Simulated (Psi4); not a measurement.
**FNO-CCSD(T)/aug-cc-pVDZ (occ tolerance 1e-05, sweep point 5) run of BrF (bromine fluoride)**

Aim: the energy change on altering one bond length of BrF (bromine fluoride) at FNO-CCSD(T)/aug-cc-pVDZ (occ tolerance 1e-05, sweep point 5), from 2 runs. 

The calculation is run with Psi4 1.11.

**Experimental background.**

All values here are compiled ones for gaseous BrF, better suited to checking a calculation broadly than to fine tests.

The bond length is given as 1.76 Å, mainly from molecular spectroscopy [4], and as 1.7556 Å [5]. The second is an older value, slightly below the usual equilibrium length of 1.76 Å, so its last two digits should carry little weight.

The bond dissociation energy is 59.4 kcal/mol at 298 K [9]. The same figure recurs elsewhere [10][11] and counts once; it is old, and some later compilations give more. A static calculation without spin-orbit coupling should come out roughly 4 kcal/mol higher, mostly because of the splitting in atomic bromine. Zero-point energy, about 1 kcal/mol, is nearly cancelled by the thermal correction to 298 K.

The formation enthalpy is −58.6 kJ/mol at 298.15 K [1], −12.1 ± 0.4 kcal/mol (about −51 kJ/mol) at 0 K [3], and −93.8 kJ/mol in another compilation [2]. The first two agree once the heat content of the elements, chiefly condensed bromine, is allowed for. Combined with the enthalpies of the gaseous atoms, −58.6 kJ/mol also reproduces the dissociation energy above, whereas −93.8 kJ/mol would require a bond stronger by some 35 kJ/mol and is doubtful.

The dipole moment is listed as 1.42 D [6] and 1.29 D [7]. The lower figure is an old microwave value, and later measurements support the higher.

The ⁷⁹Br quadrupole coupling is 1089.0 MHz in magnitude [8], an old value that tests the size of the computed field gradient but not its sign.

Sources

[1] a printed reference work, on standard electrode potentials and thermochemical data tables
[2] a printed reference work, on standard thermodynamic properties of inorganic substances
[3] a printed reference work, on enthalpies of formation of small gas molecules
[4] a printed reference work, on bond energies and bond lengths of simple molecules
[5] a printed reference work, on bond force constants and lengths of diatomic molecules
[6] a printed reference work, on molecular shape, bond polarity and dipole moments
[7] a printed reference work, on preparation and properties of halogen fluorides
[8] a printed reference work, on nuclear quadrupole coupling in diatomic halides
[9] a printed reference work, on bond dissociation energies of gaseous molecules
[10] a printed reference work, on lone pairs, electronegativity and diatomic bond energies
[11] a printed reference work, on thermodynamic properties of gaseous interhalogen compounds

This is context; the session makes no direct comparison.

## Step 1: The molecule

BrF: 2 atoms, total charge 0, spin state singlet. SMILES: `FBr`. Geometry: relaxed at GFN2-xTB.

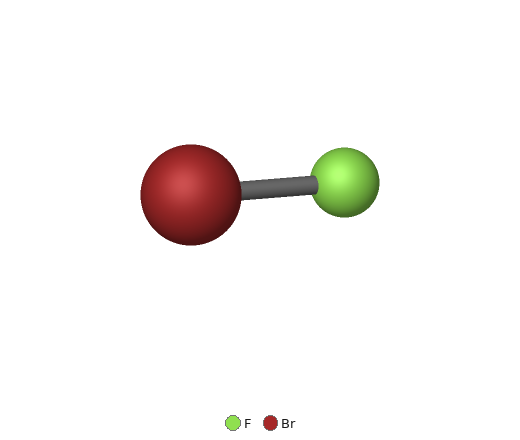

The structure, seen from a chosen angle (fluorine green, bromine red).

## Step 2: A single-point energy at FNO-CCSD(T)/aug-cc-pVDZ (occ tolerance 1e-05, sweep point 5)

calc.py reads:

```python
import psi4

psi4.set_memory(1600000000)
psi4.set_num_threads(1)
psi4.core.set_output_file('psi4.out', False)

mol = psi4.geometry("""
0 1
F      0.00000000     0.00000000     0.00000000
Br     0.00000000     0.00000000     3.40139364
units bohr
symmetry c1
""")

psi4.set_options(dict(puream=True, scf_type='pk', num_frozen_docc=10, occ_tolerance=1e-05))

energy_value = psi4.energy("fno-ccsd(t)/aug-cc-pVDZ")
print(f'fno-ccsd(t)/aug-cc-pVDZ energy: {energy_value:.10f} Eh')
```

Command:

```sh
$ python calc.py
```

psi4.out:

```text
[...]
  Running in c1 symmetry.
[...]
  Nuclear repulsion =   92.609098898650259
[...]
  Multiplicity = 1
[...]
  Nalpha       = 22
  Nbeta        = 22
[...]
    Number of basis functions: 59
[...]
   @RHF iter   1: -2671.70516240590678   -2.01513e+00   7.86227e-03 DIIS/ADIIS
[...]
   @RHF iter  10: -2671.76463406720677   -4.32010e-11   8.09284e-09 DIIS
[...]
    Orbital Energies [Eh]
    ---------------------
    Doubly Occupied:
       1A   -490.164211     2A    -65.297299     3A    -58.655328
       4A    -58.652209     5A    -58.652209     6A    -26.346401
       7A     -9.945371     8A     -7.561996     9A     -7.546353
      10A     -7.546353    11A     -3.301500    12A     -3.293998
      13A     -3.293998    14A     -3.274485    15A     -3.274485
      16A     -1.599513    17A     -1.037763    18A     -0.689030
      19A     -0.689030    20A     -0.657885    21A     -0.459438
      22A     -0.459438
[...]
  @RHF Final Energy: -2671.76463406720677
   => Energetics <=
    Nuclear Repulsion Energy =             92.6090988986502595
    One-Electron Energy =               -3903.9508804064462311
    Two-Electron Energy =                1139.5771474405892150
    Total Energy =                      -2671.7646340672067709
[...]
 Multipole Moments:
 ------------------------------------------------------------------------------------
     Multipole            Electronic (a.u.)      Nuclear  (a.u.)        Total (a.u.)
 ------------------------------------------------------------------------------------
 L = 1.  Multiply by 2.5417464519 to convert [e a0] to [Debye]
 Dipole X            :          0.0000000            0.0000000            0.0000000
 Dipole Y            :          0.0000000            0.0000000            0.0000000
 Dipole Z            :          2.2941878           -1.5743408            0.7198471
 Magnitude           :                                                    0.7198471
[...]
      * MP2 total energy:                  -2672.118605695277
[...]
      * MP2 total energy:                  -2672.118605695277
[...]
      * MP3 total energy:                  -2672.124059386561
[...]
      * CCSD total energy:                 -2672.129831881972
[...]
      * CCSD(T) total energy               -2672.140380188604
[...]
```

Standard output:

```text
fno-ccsd(t)/aug-cc-pVDZ energy: -2672.1403801886 Eh
```

Wall time 7.2 s (1 thread of Intel Xeon 6975P-C (Granite Rapids), shared host); peak memory 0.41 GiB.

## Step 3: The distorted shape at the same level

job.py reads:

```python
import psi4

psi4.set_memory('1600 MB')
psi4.set_num_threads(1)
psi4.set_output_file('run.log', False)

geom = psi4.geometry("""
0 1
F      0.00000000     0.00000000    -2.72113003
Br     0.00000000     0.00000000     3.40139364
units au
symmetry c1
""")

psi4.set_options({
    'puream': True,
    'scf_type': 'pk',
    'num_frozen_docc': 10,
    'occ_tolerance': 1e-05,
})

E, wfn = psi4.energy("fno-ccsd(t)/aug-cc-pVDZ", return_wfn=True)
print(f'total energy {E:.8f} hartree = {E * 27.211386:.5f} eV')
```

Command:

```sh
$ python job.py
```

run.log:

```text
[...]
  Running in c1 symmetry.
[...]
  Nuclear repulsion =   51.449372346812019
[...]
  Multiplicity = 1
[...]
  Nalpha       = 22
  Nbeta        = 22
[...]
    Number of basis functions: 59
[...]
   @RHF iter   1: -2671.38588614467517   -2.18944e+00   1.04680e-02 DIIS/ADIIS
[...]
   @RHF iter  12: -2671.55495236309389   -1.36424e-11   3.03229e-09 DIIS
[...]
    Orbital Energies [Eh]
    ---------------------
    Doubly Occupied:
       1A   -490.230357     2A    -65.362865     3A    -58.721165
       4A    -58.717526     5A    -58.717526     6A    -26.288701
       7A    -10.008701     8A     -7.626496     9A     -7.608339
      10A     -7.608339    11A     -3.365246    12A     -3.357814
      13A     -3.357814    14A     -3.335602    15A     -3.335602
      16A     -1.468737    17A     -1.079346    18A     -0.588240
      19A     -0.588240    20A     -0.526674    21A     -0.526674
      22A     -0.438378
[...]
  @RHF Final Energy: -2671.55495236309389
   => Energetics <=
    Nuclear Repulsion Energy =             51.4493723468120194
    One-Electron Energy =               -3820.2918815202533551
    Two-Electron Energy =                1097.2875568103470414
    Total Energy =                      -2671.5549523630943440
[...]
 Multipole Moments:
 ------------------------------------------------------------------------------------
     Multipole            Electronic (a.u.)      Nuclear  (a.u.)        Total (a.u.)
 ------------------------------------------------------------------------------------
 L = 1.  Multiply by 2.5417464519 to convert [e a0] to [Debye]
 Dipole X            :         -0.0000000            0.0000000           -0.0000000
 Dipole Y            :          0.0000000            0.0000000            0.0000000
 Dipole Z            :          5.1218805           -2.8338204            2.2880601
 Magnitude           :                                                    2.2880601
[...]
      * MP2 total energy:                  -2672.000478662610
[...]
      * MP2 total energy:                  -2672.000478662610
[...]
      * MP3 total energy:                  -2671.993802970048
[...]
      * CCSD total energy:                 -2672.010441178898
[...]
      * CCSD(T) total energy               -2672.075091054497
[...]
```

Standard output:

```text
total energy -2672.07509105 hartree = -72710.86672 eV
```

It took 8.4 s on 1 thread of Intel Xeon 6975P-C (Granite Rapids), shared host; peak memory 0.41 GiB.

## Step 4: Summary of results

At FNO-CCSD(T)/aug-cc-pVDZ (occ tolerance 1e-05, sweep point 5), 10 core orbitals frozen:

```
                                                          quantity           value
                                         first shape: total energy  -2672.14038 Eh
                  first shape: HOMO energy (Hartree–Fock orbitals)       -12.50 eV
                  first shape: LUMO energy (Hartree–Fock orbitals)         0.60 eV
                first shape: HOMO–LUMO gap (Hartree–Fock orbitals)        13.10 eV
         first shape: correlation energy (10 core orbitals frozen)      -375.7 mEh
                                       first shape: (T) correction      -10.55 mEh
                                        first shape: T1 diagnostic           0.011
                                     distorted shape: total energy  -2672.07509 Eh
              distorted shape: HOMO energy (Hartree–Fock orbitals)       -11.93 eV
              distorted shape: LUMO energy (Hartree–Fock orbitals)        -5.85 eV
            distorted shape: HOMO–LUMO gap (Hartree–Fock orbitals)         6.08 eV
     distorted shape: correlation energy (10 core orbitals frozen)      -520.1 mEh
                                   distorted shape: (T) correction      -64.65 mEh
                                    distorted shape: T1 diagnostic           0.059
energy change with the F1–Br2 bond stretched from 1.800 to 3.240 Å        1.777 eV
```

What this shows: One bond (distorted shape) is far stretched, which a spin-restricted single reference describes badly; perturbation theory on it can break down and give far too much correlation. With the F1–Br2 bond stretched from 1.800 to 3.240 Å the energy rises by 1.78 eV (41 kcal/mol). The first shape isn't relaxed at this level, so the change isn't measured from a minimum. A restricted reference can't describe the breaking bond well at this length. The triples (first shape) make up 2.8 % of the correlation energy. The T1 diagnostic (distorted shape) of 0.059 is above the customary mark for such species, so a single reference may not serve. The triples (distorted shape) make up 12.4 % of the correlation energy.
